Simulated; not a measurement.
**SiCl4 (silicon tetrachloride): r2SCAN/cc-pVDZ**

What is the energy change on altering one bond length of SiCl4 (silicon tetrachloride) at r2SCAN/cc-pVDZ? 

The results are computed with an electronic-structure code.

43 further runs of the same task are left out: 3 that didn't finish, 40 set aside as unsound or not needed.

**Experimental background.**

Silicon tetrachloride is a tetrahedral molecule, described here mainly in the gas phase by values compiled in reference works, which serve for orientation rather than as fine tests. The Si–Cl bond length is 202.0 pm [5].

Photoelectron spectroscopy of the valence shell gives an adiabatic ionisation energy of 11.79 ± 0.01 eV for the 1t₁ orbital [1]. The vertical value for the same orbital is 12.12 ± 0.02 eV [1], which is 0.33 eV higher, so the two should not be interchanged in a comparison. Further vertical energies include 13.03 ± 0.03 eV for 3t₂, 15.27 ± 0.01 eV for 2t₂ and 18.10 ± 0.02 eV for 2a₁ [1].

In the core region, the Si 2p binding energy of the gas is 110.3 eV, also from photoelectron spectroscopy [7]. Spin–orbit coupling, absent from a scalar-relativistic calculation, places 2p₃/₂ roughly 0.2 eV below the weighted mean of the Si 2p level and 2p₁/₂ roughly 0.4 eV above it.

The compiled vibrational frequencies, which probably come from Raman spectra of the liquid, are 150 cm⁻¹ for the doubly degenerate bend, 221 cm⁻¹ for the triply degenerate bend and 424 cm⁻¹ for the symmetric stretch [8]. For the triply degenerate stretch the same compilation gives 608 cm⁻¹ [8], an older value that is low beside the usual gas-phase one near 620 cm⁻¹.

The enthalpy of formation of the gas from the elements is tabulated as −657.0 kJ/mol [2] and as −662.75 kJ/mol [3], a difference of 5.75 kJ/mol. An older compiled value at 298.15 K, −150 ± 1 kcal/mol [4], is about 30 to 35 kJ/mol less negative than these, well outside its stated uncertainty, and is doubtful.

The tabulated mean Si–Cl bond energy is 381 kJ/mol [6], which is low beside the mean of roughly 400 kJ/mol that follows from the first two formation enthalpies above. It is also well below the energy needed to remove the first chlorine atom from SiCl₄ and is not to be compared with a calculated first dissociation energy.

Sources

[1] a printed reference work, on photoelectron ionization energies of small inorganic molecules
[2] a printed reference work, on standard thermodynamic data of inorganic and organic substances
[3] a printed reference work, on thermochemical and exergy tables of inorganic chemicals
[4] a printed reference work, on thermodynamic tables of gaseous halides and elements
[5] a printed reference work, on bond lengths and angles of period 3 molecules
[6] a printed reference work, on properties and production of silicon halides
[7] a printed reference work, on core-level binding energies from photoelectron spectroscopy
[8] a printed reference work, on molecular constants of gaseous chlorine compounds

This is context; the session makes no direct comparison.

**1. The molecule**

SiCl4 has 5 atoms, charge 0, and is taken as a singlet. As SMILES, `Cl[Si](Cl)(Cl)Cl`. The coordinates come from a PBE0-D4/def2-TZVP relaxation.

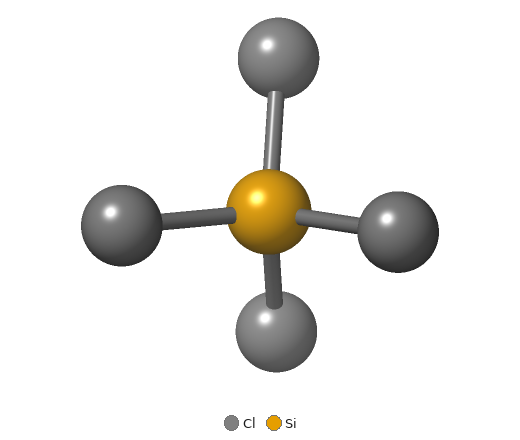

Viewed from a chosen angle; chlorine grey, silicon amber.

**2. The energy at r2SCAN/cc-pVDZ**

The input, run.yaml:

```yaml
crystal:
  periodic: [false, false, false]
  atoms:
    - symbol: Cl
      position_ang: [-0.962600, -0.087600, 1.762300]
    - symbol: Si
      position_ang: [0.010000, -0.014700, -0.008300]
    - symbol: Cl
      position_ang: [1.655400, -1.185900, 0.078100]
    - symbol: Cl
      position_ang: [-1.212100, -0.676900, -1.476100]
    - symbol: Cl
      position_ang: [0.559300, 1.891400, -0.397500]
basis:
  gaussian: {orbitals: cc-pVDZ}
hamiltonian: {xc: r2scan}
accuracy: high
output: {orbitals: {seedname: orbitals}}
```

Launch:

```console
$ dft run run.yaml --threads 1 --pin off --max-ram 3480MiB --events-out events.jsonl --progress --plain --runs-dir runs
```

What it wrote:

```text
Warning: RAYON_NUM_THREADS=1 ignored (pool sized by the plan → 1); use --threads N
Functional definition: r2SCAN
  name "r2SCAN"
  parameter k0 = 0.174
  parameter k1 = 0.065
  parameter a1 = 4.9479
  exchange = r2scan_x(k0 = k0, k1 = k1, a1 = a1)
  correlation = r2scan_c
2011 factors; integrals over basis functions are off by at most 3.0e-9 eV
mean field evaluation 1: about -57969.5877 eV, gradient 1.6e1 eV
mean field evaluation 2: about -57969.5852 eV, gradient 1.6e1 eV
mean field evaluation 4: about -57970.1957 eV, gradient 1.8e-1 eV
mean field evaluation 8: about -57970.1812 eV, gradient 2.4e-3 eV
mean field evaluation 16: about -57970.1812 eV, gradient 5.7e-8 eV
mean field -57970.18123450 eV, -2130.3648667678 hartree, gradient 6.0e-8 eV, S^2 0.000000; 0 other end points of the search recorded, 0 dependent functions left out
reference -57970.18123505 eV, -2130.3648667880 hartree; 41, 41 occupied and 49, 49 virtual orbitals, 2011 factors
Total energy: -57970.18123505 eV, -2130.3648667880 hartree
```

Wall time 9.6 s (1 thread of Intel Xeon 6975P-C (Granite Rapids), shared host); peak memory 0.32 GiB.

**3. The distorted shape, same level**

The input, input.yaml:

```yaml
crystal:
  periodic: [false, false, false]
  atoms:
    - {symbol: Cl, position_ang: [-1.621766, -2.374939, 2.229344]}
    - {symbol: Si, position_ang: [-0.649166, -2.302039, 0.458744]}
    - {symbol: Cl, position_ang: [0.996234, -3.473239, 0.545144]}
    - {symbol: Cl, position_ang: [-1.871266, -2.964239, -1.009056]}
    - {symbol: Cl, position_ang: [0.559300, 1.891400, -0.397500]}
basis:
  gaussian:
    orbitals: cc-pVDZ
hamiltonian:
  xc: r2scan
accuracy: high
output:
  orbitals: {seedname: orbitals}
```

Launch:

```console
$ dft run input.yaml --threads 1 --pin off --max-ram 3480MiB --events-out events.jsonl --progress --plain --runs-dir runs
```

What it wrote:

```text
Warning: RAYON_NUM_THREADS=1 ignored (pool sized by the plan → 1); use --threads N
Functional definition: r2SCAN
  name "r2SCAN"
  parameter k0 = 0.174
  parameter k1 = 0.065
  parameter a1 = 4.9479
  exchange = r2scan_x(k0 = k0, k1 = k1, a1 = a1)
  correlation = r2scan_c
1926 factors; integrals over basis functions are off by at most 3.1e-9 eV
mean field evaluation 1: about -57960.6478 eV, gradient 2.9e1 eV
mean field evaluation 2: about -57727.6672 eV, gradient 1.2e2 eV
mean field evaluation 4: about -57962.3627 eV, gradient 1.8e1 eV
mean field evaluation 8: about -57951.7095 eV, gradient 3.0e1 eV
mean field evaluation 16: about -57965.4474 eV, gradient 4.3e-8 eV
mean field evaluation 32: about -57965.2098 eV, gradient 6.8e0 eV
mean field -57965.44741765 eV, -2130.1909022071 hartree, gradient 3.0e-8 eV, S^2 0.000000; 2 other end points of the search recorded, 0 dependent functions left out
reference -57965.44741828 eV, -2130.1909022305 hartree; 41, 41 occupied and 49, 49 virtual orbitals, 1926 factors
Total energy: -57965.44741828 eV, -2130.1909022305 hartree
```

It took 12 s on 1 thread of Intel Xeon 6975P-C (Granite Rapids), shared host; peak memory 0.29 GiB.

**4. What came out**

Level: r2SCAN/cc-pVDZ.

```
                                                           quantity           value
                                          first shape: total energy  -2130.36487 Eh
                                           first shape: HOMO energy        -8.49 eV
                                           first shape: LUMO energy        -1.20 eV
                                         first shape: HOMO–LUMO gap         7.29 eV
                                      distorted shape: total energy  -2130.19090 Eh
energy change with the Si2–Cl5 bond stretched from 2.021 to 4.447 Å        4.734 eV
```

What this shows: One bond (distorted shape) is far stretched, which a spin-restricted single reference describes badly; a broken-symmetry solution may lie lower. With the Si2–Cl5 bond stretched from 2.021 to 4.447 Å the energy rises by 4.73 eV (109 kcal/mol). The first shape isn't relaxed at this level, so the change isn't measured from a minimum. A restricted reference can't describe the breaking bond well at this length.
